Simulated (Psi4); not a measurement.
# B3LYP/cc-pVTZ run of F2 (fluorine)

Aim: the vertical ionisation energy of F2 (fluorine) at B3LYP/cc-pVTZ, from 2 runs. 

The calculation is run with Psi4 1.11.

4 further runs of the same task are left out: 4 that didn't finish.

**What is known from experiment.**

The values below, for gaseous F₂ in its electronic ground state, are compiled in reference works and serve as a guide rather than as fine tests. The bond dissociation energy is given as 37.8 kcal/mol at 298 K [1], 156 kJ/mol [3] and 1.66 eV [2]. The last exceeds the usual zero-kelvin value of 1.60 eV by about the zero-point energy. A static calculation without spin–orbit coupling gives a well deeper than the zero-kelvin dissociation energy by about 0.09 eV: some 0.06 eV is zero-point energy, and 0.03 eV comes from the spin–orbit lowering of the two separated atoms. The dissociation enthalpy at 298 K lies about 0.04 eV above the zero-kelvin value.

The equilibrium bond length is 1.4119 Å from Raman spectroscopy [4], also listed as 1.41 Å [2]. An old value of 1.435 Å [5] is too long. The rotational constant, 0.89 cm⁻¹ [9], agrees with the shorter distance; the longer one would give about 0.86 cm⁻¹.

For the stretching vibration, the harmonic constant is 916.6 cm⁻¹ [2], and this is the number to set beside a harmonic calculation. An older value of 892 cm⁻¹ [8] lies near the observed fundamental, which anharmonicity places some 20 cm⁻¹ below the harmonic constant.

The first ionisation energy is 15.686 eV [2] or, rounded, 15.7 eV [6]; an old value of 15.83 eV [7] is high against the usual 15.7 eV. The electron affinity is 2.96 eV [10], an older value slightly below the usual 3.0–3.1 eV. It is to be compared with a calculation in which the anion is relaxed to its own, much longer bond length. The polarizability volume is 1.3 Å³ [11], a rounded older value.

Sources

[1] a printed reference work, on bond dissociation energies of gaseous molecules
[2] a printed reference work, on atomic polarizabilities and spectroscopic constants of diatomic molecules
[3] a printed reference work, on preparation and properties of halogen fluorides
[4] a printed reference work, on bond lengths and angles of gas-phase inorganic molecules
[5] a printed reference work, on semiempirical orbital calculations compared with observed diatomic molecules
[6] a printed reference work, on Hartree-Fock wave functions of diatomic molecules
[7] a printed reference work, on ionisation energies of atoms and small molecules
[8] a printed reference work, on real-space finite-difference calculations of diatomic molecules
[9] a printed reference work, on rotational energy levels and spectroscopy of linear molecules
[10] a printed reference work, on molecular dipole moments, polarizabilities and electron affinities
[11] a printed reference work, on intermolecular forces, dipole moments and molecular polarizabilities

The runs below aren't set against these values.

## Step 1: Starting point

F2: 2 atoms, total charge 0, spin state singlet. As SMILES, `FF`. Geometry: relaxed at PBE0-D4/def2-TZVP.

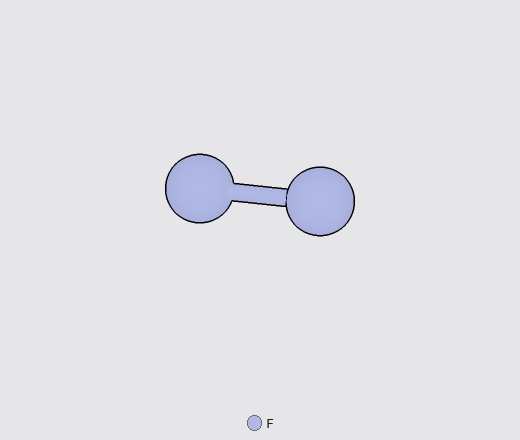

The structure, seen from a chosen angle (fluorine light blue).

## Step 2: Energy and forces at B3LYP/cc-pVTZ

File calc.in:

```
memory 1600 mb

molecule {
  F     -0.583900     0.212400    -0.295000
  F      0.583900    -0.212400     0.295000
  symmetry c1
}

set {
  basis cc-pVTZ
  reference rks
  puream true
  e_convergence 1e-09
  d_convergence 1e-08
  scf_type pk
  dft_radial_points 99
  dft_spherical_points 590
}

result, w = gradient("b3lyp", return_wfn=True)
oeprop(w, "QUADRUPOLE", "MAYER_INDICES", "WIBERG_LOWDIN_INDICES", title="B3LYP")
print_variables()
```

The run is started by

```bash
$ psi4 calc.in calc.out -n 1
```

calc.out, shortened:

```text
[...]
  Running in c1 symmetry.
[...]
  Nuclear repulsion =   31.159450748216873
[...]
  Multiplicity = 1
[...]
  Nalpha       = 9
  Nbeta        = 9
[...]
    Number of basis functions: 60
[...]
   @RKS iter   1:  -199.57469682840087   -2.56307e-01   3.75082e-03 ADIIS/DIIS
[...]
   @RKS iter   7:  -199.58604584823607   -2.20268e-11   5.71683e-09 DIIS
[...]
    Orbital Energies [Eh]
    ---------------------
    Doubly Occupied:
       1A    -24.790316     2A    -24.790271     3A     -1.369034
       4A     -1.102823     5A     -0.612179     6A     -0.550565
       7A     -0.550565     8A     -0.408796     9A     -0.408796
[...]
  @RKS Final Energy:  -199.58604584823607
   => Energetics <=
    Nuclear Repulsion Energy =             31.1594507482168730
    One-Electron Energy =                -340.2772190977348714
    Two-Electron Energy =                 126.3281864995273480
    DFT Exchange-Correlation Energy =     -16.7964639982454180
    Empirical Dispersion Energy =           0.0000000000000000
    VV10 Nonlocal Energy =                  0.0000000000000000
    Total Energy =                       -199.5860458482360400
[...]
  -Total Gradient:
     Atom            X                  Y                   Z
    ------   -----------------  -----------------  -----------------
       1        0.017459036859    -0.000000000000     0.000000000000
       2       -0.017459036859     0.000000000000    -0.000000000000
[...]
 Multipole Moments:
 ------------------------------------------------------------------------------------
     Multipole            Electronic (a.u.)      Nuclear  (a.u.)        Total (a.u.)
 ------------------------------------------------------------------------------------
 L = 1.  Multiply by 2.5417464519 to convert [e a0] to [Debye]
 Dipole X            :         -0.0000000            0.0000000           -0.0000000
 Dipole Y            :         -0.0000000            0.0000000           -0.0000000
 Dipole Z            :          0.0000000            0.0000000            0.0000000
 Magnitude           :                                                    0.0000000
 L = 2.  Multiply by 1.3450342976 to convert [e a0^2] to [Debye ang]
 Quadrupole XX       :        -36.9483707           30.4090578           -6.5393129
 Quadrupole XY       :          0.0000000           -0.0000000           -0.0000000
[...]
```

Wall time 6.3 s (1 thread of Intel Xeon Platinum 8259CL at 2.50GHz (Skylake/Cascade Lake), shared host); peak memory 0.43 GiB.

## Step 3: The doublet cation

File input.inp:

```
memory 1.6 GB

molecule {
  1 2
  F     -1.10341108     0.40137783    -0.55746921
  F      1.10341108    -0.40137783     0.55746921
  units bohr
  symmetry c1
}

set globals {
  reference uks
  puream true
  e_convergence 1e-09
  d_convergence 1e-08
  scf_type pk
  dft_radial_points 99
  dft_spherical_points 590
  maxiter 100
}

energy_value, wavefunction = gradient("b3lyp/cc-pVTZ", return_wfn=True)
oeprop(wavefunction, "MULLIKEN_CHARGES", "MAYER_INDICES", "QUADRUPOLE", title="B3LYP")
print_variables()
```

The run is started by

```bash
$ psi4 input.inp input.out -n 1
```

input.out, shortened:

```text
[...]
  Running in c1 symmetry.
[...]
  Nuclear repulsion =   31.159450805153512
[...]
  Multiplicity = 2
[...]
  Nalpha       = 9
  Nbeta        = 8
[...]
    Number of basis functions: 60
[...]
   @UKS iter   1:  -198.94219632983615    3.76193e-01   7.47780e-03 ADIIS/DIIS
[...]
   @UKS iter   9:  -199.00835262920774   -4.54747e-13   9.61618e-10 DIIS
[...]
   @S^2 Observed:                7.530026057E-01
[...]
  @UKS Final Energy:  -199.00835262920774
   => Energetics <=
    Nuclear Repulsion Energy =             31.1594508051535115
    One-Electron Energy =                -331.3127574779102815
    Two-Electron Energy =                 117.5117188216700157
    DFT Exchange-Correlation Energy =     -16.3667647781209773
    Empirical Dispersion Energy =           0.0000000000000000
    VV10 Nonlocal Energy =                  0.0000000000000000
    Total Energy =                       -199.0083526292077636
[...]
  -Total Gradient:
     Atom            X                  Y                   Z
    ------   -----------------  -----------------  -----------------
       1       -0.065270301749     0.000000000000    -0.000000000000
       2        0.065270301749    -0.000000000000    -0.000000000000
[...]
 Multipole Moments:
 ------------------------------------------------------------------------------------
     Multipole            Electronic (a.u.)      Nuclear  (a.u.)        Total (a.u.)
 ------------------------------------------------------------------------------------
 L = 1.  Multiply by 2.5417464519 to convert [e a0] to [Debye]
 Dipole X            :          0.0000000            0.0000000            0.0000000
 Dipole Y            :          0.0000000            0.0000000            0.0000000
 Dipole Z            :          0.0000000            0.0000000            0.0000000
 Magnitude           :                                                    0.0000000
 L = 2.  Multiply by 1.3450342976 to convert [e a0^2] to [Debye ang]
 Quadrupole XX       :        -33.8880414           30.4090577           -3.4789837
 Quadrupole XY       :          0.0000000           -0.0000000            0.0000000
[...]
```

It took 9.9 s on 1 thread of Intel Xeon Platinum 8259CL at 2.50GHz (Skylake/Cascade Lake), shared host; peak memory 0.43 GiB.

## Step 4: Results

At B3LYP/cc-pVTZ:

| quantity | value |
| --- | --- |
| singlet F2: total energy | -199.58605 Eh |
| singlet F2: dipole moment | 0.00 D |
| singlet F2: HOMO energy | -11.12 eV |
| singlet F2: LUMO energy | -3.53 eV |
| singlet F2: HOMO–LUMO gap | 7.59 eV |
| singlet F2: largest force on an atom | 0.898 eV/Å |
| doublet cation: total energy | -199.00835 Eh |
| doublet cation: HOMO energy (highest over α and β) | -23.95 eV |
| doublet cation: LUMO energy (lowest over α and β) | -20.36 eV |
| doublet cation: ⟨S²⟩ | 0.753 |
| doublet cation: largest force on an atom | 3.356 eV/Å |
| vertical ionisation energy (to the doublet cation) | 15.720 eV |

What this shows: The vertical ionisation energy comes to 15.72 eV (363 kcal/mol). The largest force (singlet F2) is 0.90 eV/Å: the shape isn't a stationary point for this species at this level. The negative HOMO energy of the first species, 11.12 eV, lies 4.60 eV below that difference.
